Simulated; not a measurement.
**Zr (hcp): from the first guess to the electronic structure, part 1 of 2**

Aim: bring Zr (hcp) to zero pressure, then compute its bands, density of states and charges. Whether the element takes this structure at low temperature is a separate question.

Computed with an electronic-structure code (DFT HSE06, scalar-relativistic, plane waves, PAW (the target; the first runs use scalar-relativistic PBE), unless a step's input says otherwise).

**Measured values to compare with.**

A printed reference work, data compilation reports, for a bulk crystal of Zr at 298.15 K: lattice constant a 3.232 Å; lattice constant c 5.147 Å.

The runs below are set against these values where they give the same quantity.

**1. The structure to begin with**

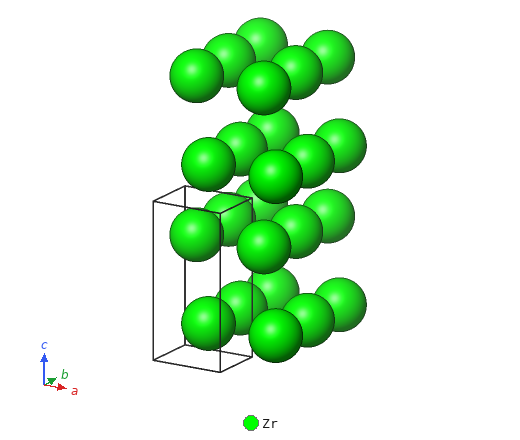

Start, viewed slightly off an axis; zirconium green. 2×3×2 cells are drawn.

Structure file:

```
Zr
1.0
     3.23000    0.00000    0.00000
    -1.61500    2.79726    0.00000
     0.00000    0.00000    5.14539
Zr
2
Cartesian
  0.0000 1.8648 3.8590
  1.6150 0.9324 1.2863
```

**2. Relaxing cell and atoms (PBE, 8×8×4 mesh)**

input.yaml reads:

```yaml
crystal:
  lattice:
    - [3.23, 0.0, 0.0]
    - [-1.615, 2.7972620542, 0.0]
    - [0.0, 0.0, 5.14539]
  atoms:
    - { symbol: Zr, position: [0.3333333333, 0.6666666667, 0.75] }
    - { symbol: Zr, position: [0.6666666667, 0.3333333333, 0.25] }
basis:
  ecutwfc: 420
  ecutrho_ratio: 4
kpoints:
  mp_grid: { grid: [8, 8, 4] }
hamiltonian:
  xc: pbe
scf:
  occupations: { method: gaussian, width: 0.05 }
output:
  forces: true
  stress: true
  eigenvalues: true
relax:
  f_tol: 0.03
  max_steps: 60
  cell: { stress_tol: 0.3 }
```

The log of the run:

```text
Warning: RAYON_NUM_THREADS=4 ignored (pool sized by the plan → 4); use --threads N
Engine: dft, x86_64-unknown-linux-gnu
Pseudopotentials: kind: paw
Pseudopotential: Zr, paw, valence charge 12, recommended cutoff 420 eV (normal), Zr.paw
Functional definition: PBE
  parameter kappa = 0.804
  parameter beta = 0.06672455060314922
  exchange = pbe_x(kappa = kappa, mu = beta*pi^2/3)
  correlation = pbe_c(beta = beta)
Crystal: 2 atoms, lattice volume = 46.489 Å³
Basis set: ecut = 420 eV, 929 PW (Γ), exchange–correlation on 48×48×72 points (8 copies of the dense FFT grid, shifted against one another)
Bands: 16, of which v1, the nominal top of the filled ones, is band 12 counted from 1 (11 counted from 0)
Symmetry: 24 space group operations
Space group: P63/mmc (ITA 194), of the structure as read, at distance tolerance 3.6e-5 Å
k-points: 30 of 256
Non-local potential: Zr, projectors of the file, l = 0: 3, l = 1: 2, l = 2: 2, l = 3: 2
PAW form: soft (Blöchl's): semilocal exchange-correlation on the pseudo side does not see the compensation charge
PAW one-centre angular grid: Zr, 590 points (default); XC on 64 Gauss nodes
Initial density: superposition of atomic densities (neutral atoms: chi_scale 0, normalization atom), corrected by the library's trained network
Initial wavefunctions: pseudopotential atomic-orbital guess
Functional: x = pbe(κ = 0.804, μ = 0.2195149727645171), c = pbe(β = 0.06672455060314922)
SCF iter   1: F=—  HF=-8367.684559 eV  |F-HF|=—  |Δ(HF+E_count)|=         —  Δρ=3.56e-3  dr2=2.86e-3  ethr=1.77e-3  ⟨swp⟩=4.8  Hψ=2053  notcnv=0
preconditioner: auto → Kerker (q_TF=auto, 2.444 Å⁻¹)  [metal: Δε(μ)=0.071 eV  Ē_g=3.145 eV  σ=0.050 eV  W_gap=0.50  n_scr=10 (ndim 8)  ℏωp=15.4 eV  f_vac=0.000  D(μ)=1.36/eV (n_scr^D=8)]
SCF iter   2: F=—  HF=-8367.684120 eV  |F-HF|=—  |Δ(HF+E_count)|=   4.39e-4  Δρ=2.20e-3  dr2=1.20e-3  ethr=1.19e-5  ⟨swp⟩=2.5  Hψ=996  notcnv=0
preconditioner: auto → none  [insulator: Δε(μ)=0.074 eV  Ē_g=3.145 eV  σ=0.050 eV  W_gap=0.53  n_scr=10 (ndim 8)  ℏωp=15.4 eV  f_vac=0.000  D(μ)=1.37/eV (n_scr^D=8)  ε∞_Penn≈25.0]
SCF iter   3: F=—  HF=-8367.684429 eV  |F-HF|=—  |Δ(HF+E_count)|=   3.09e-4  Δρ=3.86e-4  dr2=4.73e-5  ethr=4.99e-6  ⟨swp⟩=2.4  Hψ=660  notcnv=0
SCF iter   4: F=—  HF=-8367.684408 eV  |F-HF|=—  |Δ(HF+E_count)|=   2.06e-5  Δρ=1.02e-4  dr2=1.31e-6  ethr=1.97e-7  ⟨swp⟩=2.0  Hψ=753  notcnv=0
iter 5 did not close the SCF: its close was put off for the readings that it lacked (scf_convergence_deferred on its scf_iter line)
SCF iter   5: F=-8367.684409 eV  HF=-8367.684409 eV  |F-HF|=2.38e-8  |Δ(HF+E_count)|=   5.79e-7  Δρ=1.34e-5  dr2=3.65e-8  ethr=5.47e-9  ⟨swp⟩=2.9  Hψ=839  notcnv=0
SCF iter   6: F=-8367.684409 eV  HF=-8367.684409 eV  |F-HF|=1.47e-10  |Δ(HF+E_count)|=   2.74e-8  Δρ=1.13e-6  dr2=4.18e-10  ethr=1.52e-10  ⟨swp⟩=2.3  Hψ=1609  notcnv=0
SCF 1 converged in 6 iterations: F = -8367.684409 eV  dr2 = 4.18e-10
relax step   1: F+E_penalty+E_count = -8367.68440890 eV  Δ(F+E_penalty+E_count) = +0.000e0 eV  max|allowed force component| = 1.052e-16 eV/Å  Δτ_max = 0.0000 Å  P = +0.948 GPa  Ω = 46.489 Å³  (6 SCF iters, dr2 threshold 1.00e-7 eV, accepted)
Crystal: 2 atoms, lattice volume = 47.497 Å³
Basis set: ecut = 420 eV, 941 PW (Γ), exchange–correlation on 48×48×72 points (8 copies of the dense FFT grid, shifted against one another)
Initial density: handed on by an earlier stage of this run
Initial wavefunctions: those handed on with the density
iter 1 solved again at ethr=2.23e-7 eV; its pass at ethr=3.10e-3 eV (dr2=5.35e-5 eV) is discarded
SCF iter   1: F=—  HF=-8367.683593 eV  |F-HF|=—  |Δ(HF+E_count)|=         —  Δρ=3.92e-4  dr2=5.57e-5  ethr=2.23e-7  ⟨swp⟩=2.0  Hψ=3101  notcnv=0
preconditioner: auto → none  [insulator: Δε(μ)=0.088 eV  Ē_g=3.088 eV  σ=0.050 eV  W_gap=0.55  n_scr=10 (ndim 8)  ℏωp=15.2 eV  f_vac=0.000  D(μ)=1.29/eV (n_scr^D=2)  ε∞_Penn≈25.4]
SCF iter   2: F=—  HF=-8367.683589 eV  |F-HF|=—  |Δ(HF+E_count)|=   3.64e-6  Δρ=1.60e-4  dr2=6.97e-6  ethr=2.23e-7  ⟨swp⟩=3.0  Hψ=838  notcnv=0
SCF iter   3: F=—  HF=-8367.683593 eV  |F-HF|=—  |Δ(HF+E_count)|=   4.04e-6  Δρ=3.55e-5  dr2=2.82e-7  ethr=2.90e-8  ⟨swp⟩=2.0  Hψ=838  notcnv=0
iter 4 did not close the SCF: its close was put off for the readings that it lacked (scf_convergence_deferred on its scf_iter line)
SCF iter   4: F=-8367.683594 eV  HF=-8367.683594 eV  |F-HF|=1.06e-9  |Δ(HF+E_count)|=   2.81e-7  Δρ=2.89e-6  dr2=1.80e-9  ethr=1.18e-9  ⟨swp⟩=2.2  Hψ=820  notcnv=0
iter 5 did not close the SCF: its close was put off for the readings that it lacked (scf_convergence_deferred on its scf_iter line)
SCF iter   5: F=-8367.683594 eV  HF=-8367.683594 eV  |F-HF|=9.09e-12  |Δ(HF+E_count)|=   1.31e-9  Δρ=3.69e-7  dr2=1.73e-11  ethr=7.51e-12  ⟨swp⟩=2.9  Hψ=849  notcnv=0
SCF iter   6: F=-8367.683594 eV  HF=-8367.683594 eV  |F-HF|=5.46e-12  |Δ(HF+E_count)|=  9.09e-12  Δρ=3.92e-8  dr2=6.14e-13  ethr=1.00e-12  ⟨swp⟩=1.0  Hψ=1080  notcnv=0
SCF 2 converged in 6 iterations: F = -8367.683594 eV  dr2 = 6.14e-13
relax step   2: F+E_penalty+E_count = -8367.68359369 eV  Δ(F+E_penalty+E_count) = +8.152e-4 eV  max|allowed force component| = 1.018e-16 eV/Å  Δτ_max = 0.0000 Å  P = -1.138 GPa  Ω = 47.497 Å³  energy of the carried Pulay correction = -1.131e-4 eV  (6 SCF iters, dr2 threshold 2.00e-7 eV, rejected (line search))
Crystal: 2 atoms, lattice volume = 46.942 Å³
iter 1 solved again at ethr=7.55e-8 eV; its pass at ethr=3.10e-3 eV (dr2=1.81e-5 eV) is discarded
SCF iter   1: F=—  HF=-8367.685672 eV  |F-HF|=—  |Δ(HF+E_count)|=         —  Δρ=2.15e-4  dr2=1.67e-5  ethr=7.55e-8  ⟨swp⟩=2.0  Hψ=3035  notcnv=0
preconditioner: auto → none  [insulator: Δε(μ)=0.081 eV  Ē_g=3.120 eV  σ=0.050 eV  W_gap=0.54  n_scr=10 (ndim 8)  ℏωp=15.3 eV  f_vac=0.000  D(μ)=1.33/eV (n_scr^D=8)  ε∞_Penn≈25.1]
SCF iter   2: F=—  HF=-8367.685668 eV  |F-HF|=—  |Δ(HF+E_count)|=   3.73e-6  Δρ=8.83e-5  dr2=2.12e-6  ethr=6.97e-8  ⟨swp⟩=2.9  Hψ=818  notcnv=0
SCF iter   3: F=—  HF=-8367.685669 eV  |F-HF|=—  |Δ(HF+E_count)|=   7.15e-7  Δρ=1.91e-5  dr2=8.07e-8  ethr=8.85e-9  ⟨swp⟩=2.0  Hψ=810  notcnv=0
iter 4 did not close the SCF: its close was put off for the readings that it lacked (scf_convergence_deferred on its scf_iter line)
SCF iter   4: F=-8367.685669 eV  HF=-8367.685669 eV  |F-HF|=3.22e-10  |Δ(HF+E_count)|=   7.84e-8  Δρ=1.62e-6  dr2=5.80e-10  ethr=3.36e-10  ⟨swp⟩=2.2  Hψ=803  notcnv=0
iter 5 did not close the SCF: its close was put off for the readings that it lacked (scf_convergence_deferred on its scf_iter line)
SCF iter   5: F=-8367.685669 eV  HF=-8367.685669 eV  |F-HF|=0.00e0  |Δ(HF+E_count)|=  3.71e-10  Δρ=2.06e-7  dr2=5.72e-12  ethr=2.42e-12  ⟨swp⟩=2.9  Hψ=851  notcnv=0
SCF iter   6: F=-8367.685669 eV  HF=-8367.685669 eV  |F-HF|=1.82e-12  |Δ(HF+E_count)|=  1.82e-12  Δρ=3.09e-8  dr2=2.97e-13  ethr=1.00e-12  ⟨swp⟩=1.2  Hψ=1100  notcnv=0
SCF 3 converged in 6 iterations: F = -8367.685669 eV  dr2 = 2.97e-13
relax step   3: F+E_penalty+E_count = -8367.68566872 eV  Δ(F+E_penalty+E_count) = -1.260e-3 eV  max|allowed force component| = 3.932e-17 eV/Å  Δτ_max = 0.0000 Å  P = -0.014 GPa  Ω = 46.942 Å³  energy of the carried Pulay correction = -5.107e-5 eV  (6 SCF iters, accepted)
Initial wavefunctions: pseudopotential atomic-orbital guess (no wavefunctions were taken with the density)
iter 1 solved again at ethr=6.51e-8 eV; its pass at ethr=3.10e-3 eV (dr2=1.56e-5 eV) is discarded
SCF iter   1: F=—  HF=-8367.685726 eV  |F-HF|=—  |Δ(HF+E_count)|=         —  Δρ=1.78e-5  dr2=7.92e-9  ethr=6.51e-8  ⟨swp⟩=3.7  Hψ=3610  notcnv=0
preconditioner: auto → none  [insulator: Δε(μ)=0.081 eV  Ē_g=3.119 eV  σ=0.050 eV  W_gap=0.54  n_scr=10 (ndim 8)  ℏωp=15.3 eV  f_vac=0.000  D(μ)=1.33/eV (n_scr^D=8)  ε∞_Penn≈25.2]
SCF iter   2: F=—  HF=-8367.685721 eV  |F-HF|=—  |Δ(HF+E_count)|=   5.17e-6  Δρ=8.86e-6  dr2=1.77e-9  ethr=3.30e-11  ⟨swp⟩=2.1  Hψ=785  notcnv=0
iter 3 did not close the SCF: its close was put off for the readings that it lacked (scf_convergence_deferred on its scf_iter line)
SCF iter   3: F=-8367.685721 eV  HF=-8367.685721 eV  |F-HF|=2.20e-10  |Δ(HF+E_count)|=   6.95e-8  Δρ=5.18e-7  dr2=1.44e-11  ethr=7.35e-12  ⟨swp⟩=2.0  Hψ=838  notcnv=0
iter 4 did not close the SCF: its close was put off for the readings that it lacked (scf_convergence_deferred on its scf_iter line)
SCF iter   4: F=-8367.685721 eV  HF=-8367.685721 eV  |F-HF|=1.82e-12  |Δ(HF+E_count)|=  2.29e-10  Δρ=6.84e-8  dr2=3.79e-13  ethr=1.00e-12  ⟨swp⟩=1.0  Hψ=480  notcnv=0
iter 5 did not close the SCF: its close was put off for the readings that it lacked (scf_convergence_deferred on its scf_iter line)
SCF iter   5: F=-8367.685721 eV  HF=-8367.685721 eV  |F-HF|=1.82e-12  |Δ(HF+E_count)|=  5.46e-12  Δρ=6.32e-9  dr2=4.80e-15  ethr=1.00e-12  ⟨swp⟩=1.0  Hψ=480  notcnv=0
iter 6 did not close the SCF: its close was put off for the readings that it lacked (scf_convergence_deferred on its scf_iter line)
SCF iter   6: F=-8367.685721 eV  HF=-8367.685721 eV  |F-HF|=5.46e-12  |Δ(HF+E_count)|=  7.28e-12  Δρ=1.04e-9  dr2=1.60e-16  ethr=1.00e-12  ⟨swp⟩=1.0  Hψ=480  notcnv=0
SCF iter   7: F=-8367.685721 eV  HF=-8367.685721 eV  |F-HF|=1.82e-12  |Δ(HF+E_count)|=  1.82e-12  Δρ=1.93e-10  dr2=6.61e-18  ethr=1.00e-12  ⟨swp⟩=1.0  Hψ=1080  notcnv=0
SCF 4 converged in 7 iterations: F = -8367.685721 eV  dr2 = 6.61e-18
relax step   4: F+E_penalty+E_count = -8367.68572063 eV  Δ(F+E_penalty+E_count) = -5.191e-5 eV  max|allowed force component| = 2.660e-17 eV/Å  Δτ_max = 0.0000 Å  P = -0.013 GPa  Ω = 46.942 Å³  stress off target by 2.02e-2 GPa  SCF on the basis re-selected at this cell (its energy is not comparable with the rows above)  (7 SCF iters)
basis re-selected at this cell: Δ(F+E_penalty+E_count) = -5.191e-5 eV, ΔP = +0.001 GPa vs the last step (what re-selecting the basis moved, of the pressure what is left beyond the Pulay correction that the steps carried, after the strain that the cell walked since its last selection, with what the two solves' SCF thresholds leave and, on support functions, any second-order correction that the steps lacked; it is no measure of the basis error at this ecutwfc). This SCF's stress stands 2.02e-2 GPa from its target on what of the cell is left free (relax.cell.stress_tol is 3.00e-1 GPa) and its largest allowed force component is 2.66e-17 eV/Å (relax.f_tol is 3.00e-2 eV/Å): within both
SCF converged after 7 iterations
Free energy (F): -8367.685721 eV
Harris-Foulkes:  -8367.685721 eV  (|F-HF|=1.82e-12)
Internal energy: -8367.684058 eV  (E = F + TS)
E sigma→0 (E₀):  -8367.684889 eV
Entropy (-TS):   -0.001663 eV (-0.831 meV/atom)
Fermi energy:    13.923999 eV
--- Per-component energies (eV) ---
  E_band       = -197.252008
  E_kinetic    = 664.768455
  E_local      = -1261.057950  (includes V_loc(G=0)·N_el)
  E_nonlocal   = 160.853816
  E_hartree    = 390.175470
  E_xc         = -322.779020
  E_vxc        = -381.121900  (∫ρ·V_xc dr)
  E_paw        = -5908.180592  (= ΣΔE_a)
  E_vpaw       = -161.045418  (= ΣTr[D̂ρ^β])
  E_aug_tail   = 0.000049  (compensation charges beyond the density's cutoff)
  E_ewald      = -2091.464286
  E_smearing   = -0.001663  (= −TS)
  E_closure    = 0.000000  (closes the sum)
  Σ components = -8367.685721   (vs F -8367.685721, Δ=0.00e0)
--- Forces (eV/Å), atoms counted from 1 ---
  atom   1  Zr    -0.00000000    -0.00000000     0.00000000
  atom   2  Zr     0.00000000     0.00000000     0.00000000
  max |Σ_I F_I| component: 9.25e-18 eV/Å
--- Stress (GPa, compression-positive) ---
       -0.009331       0.000000       0.000000
       -0.000000      -0.009331       0.000000
        0.000000       0.000000      -0.020177
  P = ⅓ Tr σ = -0.0129 GPa (-0.129 kbar)
--- Band table (eV; the first three rows and the last of 30) ---
  k-point 0: bands = ["-34.9765", "-34.8270", "-13.4888", "-12.6442", "-12.6442", "-12.5082", "-12.5062", "-12.5062", "8.2403", "10.8664", "14.7297", "14.7297", "14.8774", "15.0150", "15.4142", "15.4142"]
  k-point 1: bands = ["-34.9549", "-34.8492", "-13.3532", "-12.6607", "-12.6242", "-12.6242", "-12.5266", "-12.5266", "8.7418", "10.7703", "14.2746", "14.5082", "14.5604", "14.5604", "15.0842", "15.0842"]
  k-point 2: bands = ["-34.9023", "-34.9023", "-13.0154", "-13.0154", "-12.5756", "-12.5756", "-12.5756", "-12.5756", "9.9368", "9.9368", "13.9162", "13.9162", "14.6355", "14.6355", "14.6355", "14.6355"]
  k-point 29: bands = ["-34.8120", "-34.8120", "-13.2896", "-13.2896", "-12.9916", "-12.9916", "-12.6667", "-12.6667", "12.0009", "12.0009", "13.0305", "13.0305", "13.8101", "13.8101", "15.9456", "15.9456"]
--- Relaxed structure (3 steps of the walk, 2 accepted, 1 SCFs on fresh bases) ---
  F+E_penalty+E_count = -8367.68572063 eV   max|allowed force component| = 2.660e-17 eV/Å   (the final SCF, on the basis selected at the relaxed cell)
  cell:  # Å, volume = 46.9422 Å³
    - [3.2405783628043596, 0.0, 0.0]
    - [-1.6202891814021798, 2.8064231851427603, 0.0]
    - [0.0, 0.0, 5.161645497919773]
  atoms:
    - { symbol: Zr, position: [0.3333333333333333, 0.6666666666666666, 0.75] }
    - { symbol: Zr, position: [0.6666666666666666, 0.3333333333333333, 0.25] }
```

Run time: 1.5 s. Hardware: 4 threads of an x86-64 CPU, shared host; peak memory 0.41 GiB.

Step by step:

| step | energy from step 1 (meV/atom) | largest force component (eV/Å) | pressure (GPa) | volume (Å³/atom) |
| --- | --- | --- | --- | --- |
| 1 | 0.0 | 0.000 | 0.95 | 23.245 |
| 2 | 0.4 | 0.000 | -1.14 | 23.748 |
| 3 | -0.6 | 0.000 | -0.01 | 23.471 |
| 4 | -0.7 | 0.000 | -0.01 | 23.471 |

Step 1 is the start. Step 2 was tried and not accepted. Step 4 repeats the geometry before it on a plane-wave basis chosen anew for the final cell, which leaves the energy as it was.

Read off: volume 23.471 Å³/atom, pressure -0.01 GPa, metallic.

**3. First run at HSE06**

input.yaml reads:

```yaml
crystal:
  lattice:
    - [3.2405783628, 0.0, 0.0]
    - [-1.6202891814, 2.8064231851, 0.0]
    - [0.0, 0.0, 5.1616454979]
  atoms:
    - { symbol: Zr, position: [0.3333333333, 0.6666666667, 0.75] }
    - { symbol: Zr, position: [0.6666666667, 0.3333333333, 0.25] }
basis:
  ecutwfc: 420
  ecutrho_ratio: 4
kpoints:
  mp_grid: { grid: [8, 8, 4] }
hamiltonian:
  xc: hse06
scf:
  occupations: { method: gaussian, width: 0.05 }
output:
  forces: true
  stress: true
  eigenvalues: true
```

The log of the run, cut to the lines that bear on the results:

```text
Warning: output.stress: scf.convergence.dr2_threshold = 1e-7 eV (the SCF's general default) is looser than the 2e-10 eV advised for a printed stress (1e-10 eV for each atom of the cell: 2). What an SCF threshold leaves in a stress goes as its square root, and in the free energy as the [...]
Warning: output.stress: scf.exx.energy_threshold = 1e-6 eV is looser than the 2e-8 eV advised for a stress under a hybrid functional (1e-8 eV for each atom of the cell: 2). Every SCF of the exchange loop can meet its threshold on dr2 while the loop round them stops early: no threshold on [...]
Warning: RAYON_NUM_THREADS=4 ignored (pool sized by the plan → 4); use --threads N
[...]
Pseudopotentials: kind: paw
Pseudopotential: Zr, paw, valence charge 12, recommended cutoff 420 eV (normal), Zr.paw
Functional definition: HSE06
[...]
Crystal: 2 atoms, lattice volume = 46.942 Å³
Basis set: ecut = 420 eV, 941 PW (Γ), exchange–correlation on 48×48×72 points (8 copies of the dense FFT grid, shifted against one another)
Bands: 16, of which v1, the nominal top of the filled ones, is band 12 counted from 1 (11 counted from 0)
Symmetry: 24 space group operations
[...]
hybrid outer 2: dexx = +2.034e-5 eV, tail = 3.24e-8 eV, Δε = 1.16e-2 eV (about 2.87e-4 eV left of the loop's levels)
hybrid SCF converged: 2 outer / 12 inner (+7 warm-up), last move |dexx| = 2.03e-5 eV, tail = 3.24e-8 eV
Stability not checked: this state was not tested for a lower state beside it, because the functional holds exact exchange (a hybrid, or Hartree-Fock), whose exchange loop this test does not read (fock_operator; see scf.lower_state_search)
Free energy (F): -8372.082744 eV
Frozen-core exchange: fock
[...]
E sigma→0 (E₀):  -8372.081785 eV
Entropy (-TS):   -0.001919 eV (-0.959 meV/atom)
Fermi energy:    14.038999 eV
[...]
--- Forces (eV/Å), atoms counted from 1 ---
  atom   1  Zr     0.00000000    -0.00000000     0.00000000
  atom   2  Zr     0.00000000     0.00000000     0.00000000
[...]
--- Stress (GPa, compression-positive) ---
        0.322010       0.000000       0.000000
        0.000000       0.322010       0.000000
        0.000000       0.000000      -1.044652
  P = ⅓ Tr σ = -0.1335 GPa (-1.335 kbar)
--- Band table (eV; the first three rows and the last of 30) ---
  k-point 0: bands = ["-38.6461", "-38.4777", "-15.8316", "-14.8743", "-14.8743", "-14.7301", "-14.7283", "-14.7283", "7.2075", "10.3523", "14.7895", "15.1585", "15.1585", "15.3670", "15.9780", "15.9780"]
[...]
```

Run time: 17 s. Hardware: 4 threads of an x86-64 CPU, shared host; peak memory 1.6 GiB.

Read off: volume 23.471 Å³/atom, pressure -0.13 GPa, no gap.

**4. Volume 23.377 Å³/atom, shape and atoms relaxed**

input.yaml, as its differences from that of step 3:

```diff
@@ -2,5 +2,5 @@
   lattice:
-    - [3.2405783628, 0.0, 0.0]
-    - [-1.6202891814, 2.8064231851, 0.0]
-    - [0.0, 0.0, 5.1616454979]
+    - [3.2362518178, 0.0, 0.0]
+    - [-1.6181259089, 2.8026762872, 0.0]
+    - [0.0, 0.0, 5.1547541072]
   atoms:
@@ -21 +21,5 @@
   eigenvalues: true
+relax:
+  f_tol: 0.01
+  max_steps: 40
+  cell: { stress_tol: 0.1, fix: [volume] }
```

The log of the run, cut to the lines that bear on the results:

```text
Warning: RAYON_NUM_THREADS=4 ignored (pool sized by the plan → 4); use --threads N
[...]
Pseudopotentials: kind: paw
Pseudopotential: Zr, paw, valence charge 12, recommended cutoff 420 eV (normal), Zr.paw
Functional definition: HSE06
[...]
Crystal: 2 atoms, lattice volume = 46.754 Å³
Basis set: ecut = 420 eV, 941 PW (Γ), exchange–correlation on 48×48×72 points (8 copies of the dense FFT grid, shifted against one another)
Bands: 16, of which v1, the nominal top of the filled ones, is band 12 counted from 1 (11 counted from 0)
Symmetry: 24 space group operations
Space group: P63/mmc (ITA 194), of the structure as read, at distance tolerance 3.6e-5 Å
k-points: 30 of 256
[...]
SCF iter   1: F=—  HF=-8367.685025 eV  |F-HF|=—  |Δ(HF+E_count)|=         —  Δρ=3.58e-3  dr2=3.47e-3  ethr=1.77e-3  ⟨swp⟩=5.1  Hψ=1889  notcnv=0
[...]
Frozen-core exchange: fock
[...]
        0.240064       0.000000       0.000000
        0.000000       0.240064      -0.000000
        0.000000      -0.000000       0.193512
  P = ⅓ Tr σ = 0.2245 GPa (2.245 kbar)
--- Band table (eV; the first three rows and the last of 30) ---
  k-point 0: bands = ["-38.5736", "-38.3951", "-15.7794", "-14.8112", "-14.8112", "-14.6546", "-14.6546", "-14.6397", "7.2659", "10.4111", "15.0008", "15.2019", "15.2019", "15.5415", "16.0545", "16.0545"]
[...]
--- Relaxed structure (3 steps of the walk, 3 accepted, 1 SCFs on fresh bases) ---
  F+E_penalty+E_count = -8372.08447106 eV   max|allowed force component| = 4.626e-18 eV/Å   (the final SCF, on the basis selected at the relaxed cell)
  cell:  # Å, volume = 46.7545 Å³
    - [3.248533623021304, 0.0, 2.6672611672683097e-34]
    - [-1.624266811510652, 2.81331264258435, -1.9606895591888906e-19]
    - [4.248456619312509e-34, -3.6061505227080867e-19, 5.115850395416771]
  atoms:
    - { symbol: Zr, position: [0.33333333333333326, 0.6666666666666665, 0.7500000000000002] }
    - { symbol: Zr, position: [0.6666666666666665, 0.33333333333333326, 0.25] }
```

Run time: 55 s. Hardware: 4 threads of an x86-64 CPU, shared host; peak memory 1.7 GiB.

Relaxation path:

| step | energy from step 1 (meV/atom) | largest force component (eV/Å) | pressure (GPa) | volume (Å³/atom) |
| --- | --- | --- | --- | --- |
| 1 | 0.0 | 0.000 | 0.24 | 23.377 |
| 2 | -0.8 | 0.000 | 0.25 | 23.377 |
| 3 | -0.9 | 0.000 | 0.22 | 23.377 |
| 4 | -0.9 | 0.000 | 0.22 | 23.377 |

Step 1 is the start. Step 4 repeats the geometry before it on a plane-wave basis chosen anew for the final cell, which leaves the energy as it was. The run keeps the 24 symmetry operations that it found, so it can't reach a distortion that breaks them.

This gives: volume 23.377 Å³/atom, pressure 0.22 GPa, a metal on this mesh.

(Continued in part 2 of 2.)
